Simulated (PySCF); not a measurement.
**One shape, several levels: GeH4 (germane)**

Wanted: a comparison of 6 runs (B3LYP/STO-6G, SVWN5/STO-6G, MP2/STO-6G, BCCD(T)/STO-6G, CCSDTQ/STO-6G, FCI/STO-6G) of GeH4 (germane). Input form: a Python script.

The calculation is run with PySCF 2.14.0.

2 further runs of the same task are left out: 2 set aside as unsound or not needed.

**What is known from experiment.**

All the values below are taken from reference works and serve as general checks on a calculation rather than fine tests.

The Ge-H bond length of the tetrahedral molecule is given as 1.5251 Å, from infrared and Raman spectroscopy [2], and as 1.527 Å [1]. The two differ by about 0.002 Å, so either can serve as the reference for a computed geometry.

The fundamentals from vibrational spectroscopy are ν1 (a1) at 2106 cm⁻¹, ν2 (e) at 930.9 cm⁻¹, ν3 (t2) at 2113.6 cm⁻¹ and ν4 (t2) at 819.3 cm⁻¹ [3]. The antisymmetric stretch is also listed at 2114 cm⁻¹ [1]. In these older values the two stretches lie about 8 cm⁻¹ apart; later high-resolution work puts them closer still, within roughly 1 cm⁻¹, so their order is a poor test of a harmonic calculation. Against a static calculation, zero-point motion lengthens the bond by roughly 0.01 Å, and anharmonicity lowers the stretching fundamentals by roughly 80 cm⁻¹ from their harmonic values.

Soft X-ray absorption shows Ge 3p excitation lines at 124.7 and 129.7 eV [4]. These compare with energies of core-excited states, not with ground-state orbital energies.

The ⁷³Ge NMR shift is −283.7 ppm relative to Me4Ge [5], probably measured in the liquid or in solution rather than in the gas, so it is only a rough guide for the free molecule; a computed counterpart needs the shielding of both molecules at the same level of theory.

Two energies call for caution. The proton affinity, for formation of GeH5⁺, is 166.2 kcal/mol from work of 1980 [6]; it is tied to the scale of its time, and the later scale is higher. The first ionisation potential is listed as 11.33 eV [6], an old onset value well above the adiabatic threshold of about 10.5 eV from later photoionisation work, and it is not a sound reference for an adiabatic calculation.

Sources

[1] a printed reference work, on XH stretching frequencies of simple hydrides
[2] a printed reference work, on gas-phase molecular structures, bond lengths and angles
[3] a printed reference work, on vibrational frequencies of small polyatomic molecules
[4] a printed reference work, on synchrotron absorption and photoionization spectroscopy of molecules
[5] a printed reference work, on NMR chemical shifts of germanium, tin and lead
[6] a printed reference work, on gas-phase ion energetics and ionization potentials

The runs below aren't set against these values.

## Step 1: The molecule

GeH4 has 5 atoms, charge 0, and is taken as a singlet. SMILES: `[GeH4]`. The coordinates come from a PBE0-D4/def2-TZVP relaxation.

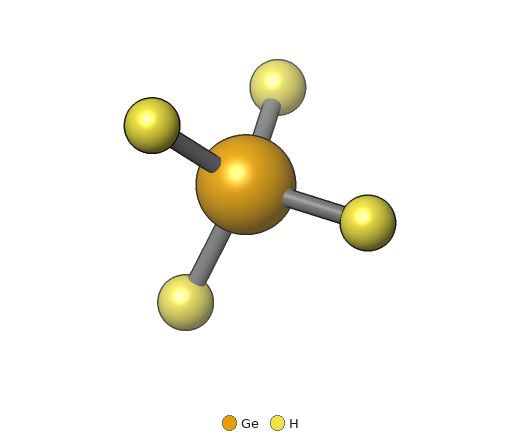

Viewed from a chosen angle; germanium amber, hydrogen yellow.

## Step 2: A single-point energy at B3LYP/STO-6G (run 1)

Input file mol.xyz:

```xyz
5
GeH4
Ge     0.000100     0.000100     0.000000
H      1.148100    -0.756300     0.680600
H     -1.238800    -0.030000     0.904200
H     -0.329200    -0.669100    -1.340600
H      0.419800     1.455400    -0.244100
```

Input file calc.py:

```python
from pyscf import gto, dft

mol = gto.M(
    atom='mol.xyz',
    basis='sto-6g',
    max_memory=1860,
    verbose=3,
)

mf = dft.RKS(mol)
mf.xc = 'b3lyp'
mf.grids.level = 5
mf.conv_tol = 1e-10
mf.kernel()
if not mf.converged:
    mf = mf.newton().run(mf.mo_coeff, mf.mo_occ)

e_tot = mf.e_tot
print('E = %.10f Eh' % e_tot)
```

Command:

```bash
$ OMP_NUM_THREADS=1 python calc.py
```

The program printed:

```text
converged SCF energy = -2068.04188740841
E = -2068.0418874084 Eh
```

It took 2.7 s on 1 thread of Arm Neoverse V2, shared host; peak memory 0.21 GiB.

## Step 3: The energy at SVWN5/STO-6G (run 2)

Input file job.py:

```python
from pyscf import gto, dft

mol = gto.Mole()
mol.atom = [
    ('Ge', (0.000100, 0.000100, -0.000000)),
    ('H', (1.148100, -0.756300, 0.680600)),
    ('H', (-1.238800, -0.030000, 0.904200)),
    ('H', (-0.329200, -0.669100, -1.340600)),
    ('H', (0.419800, 1.455400, -0.244100)),
]
mol.max_memory = 1860
mol.spin = 0
mol.basis = 'sto-6g'
mol.verbose = 3
mol.build()

mf = dft.RKS(mol)
mf.xc = 'svwn'
mf.conv_tol = 1e-10
mf.grids.level = 5
mf.kernel()
if not mf.converged:
    mf = mf.newton().run(mf.mo_coeff, mf.mo_occ)

e_final = mf.e_tot
print('Final energy', e_final)
```

Command:

```bash
$ OMP_NUM_THREADS=1 python job.py
```

The program printed:

```text
converged SCF energy = -2064.56487946422
Final energy -2064.5648794642175
```

It took 1.9 s on 1 thread of Arm Neoverse V2, shared host; peak memory 0.14 GiB.

Runs 3 to 5 aren't shown in full; the table further down has their settings and results.

## Step 4: The energy at FCI/STO-6G (run 6)

mol.xyz is that of step 2.

Input file run.py:

```python
from pyscf import gto, scf, mcscf
from pyscf import fci

mol = gto.M(
    atom='mol.xyz',
    max_memory=1860,
    basis='sto-6g',
    spin=0,
    verbose=3,
)

hf = scf.RHF(mol)
hf.conv_tol = 1e-10
hf.kernel()
if not hf.converged:
    hf = hf.newton().run(hf.mo_coeff, hf.mo_occ)

cas = mcscf.CASCI(hf, hf.mo_coeff.shape[-1] - 9, (mol.nelec[0] - 9, mol.nelec[1] - 9))  # full CI above the frozen core
cas.fcisolver = fci.direct_spin0.FCI(mol)  # even spin states alone
cas.kernel()
print('<S^2> = %.4f' % cas.fcisolver.spin_square(cas.ci, cas.ncas, cas.nelecas)[0])
energy = cas.e_tot
print(f'total energy: {energy:.8f} hartree')
```

Command:

```bash
$ OMP_NUM_THREADS=1 python run.py
```

The program printed:

```text
converged SCF energy = -2066.61610065505
CASCI E = -2066.68385742416  E(CI) = -114.131305953543  S^2 = 0.0000000
<S^2> = 0.0000
total energy: -2066.68385742 hartree
```

Wall time 6.3 s (1 thread of Arm Neoverse V2, shared host); peak memory 0.21 GiB.

## Step 5: Overview of the runs

```csv
run,level,integration grid,frozen core orbitals,energy (Eh),dipole moment (D) of the reference,HOMO energy (eV),LUMO energy (eV),wall time
1,B3LYP/STO-6G,5,–,-2068.041887,0.00,-5.48,8.04,2.7 s
2,SVWN5/STO-6G,5,–,-2064.564879,0.00,-2.38,7.21,1.9 s
3,MP2/STO-6G,–,9,-2066.660612,0.00,-11.33,13.88,0.9 s
4,BCCD(T)/STO-6G,–,9,-2066.683660,–,–,–,1.1 s
5,CCSDTQ/STO-6G,–,9,-2066.683858,0.00,-11.33,13.88,11 s
6,FCI/STO-6G,–,9,-2066.683857,0.00,-11.33,13.88,6.3 s
```

## Step 6: Outcome

```
                                          quantity           value
                               run 6: total energy  -2066.68386 Eh
       run 6: dipole moment (Hartree–Fock density)          0.00 D
        run 6: HOMO energy (Hartree–Fock orbitals)       -11.33 eV
        run 6: LUMO energy (Hartree–Fock orbitals)        13.88 eV
      run 6: HOMO–LUMO gap (Hartree–Fock orbitals)        25.21 eV
run 6: correlation energy (9 core orbitals frozen)       -67.8 mEh
```

Against full CI in this basis: MP2 +23.2 mEh; BCCD(T) +0.2 mEh; CCSDTQ -0.0 mEh. Totals of different functionals can't be ranked against each other. In runs 1, 2, 3, 4, 5, 6 the basis is minimal, so the values are rough. All runs together took 24 s, the longest 11 s.
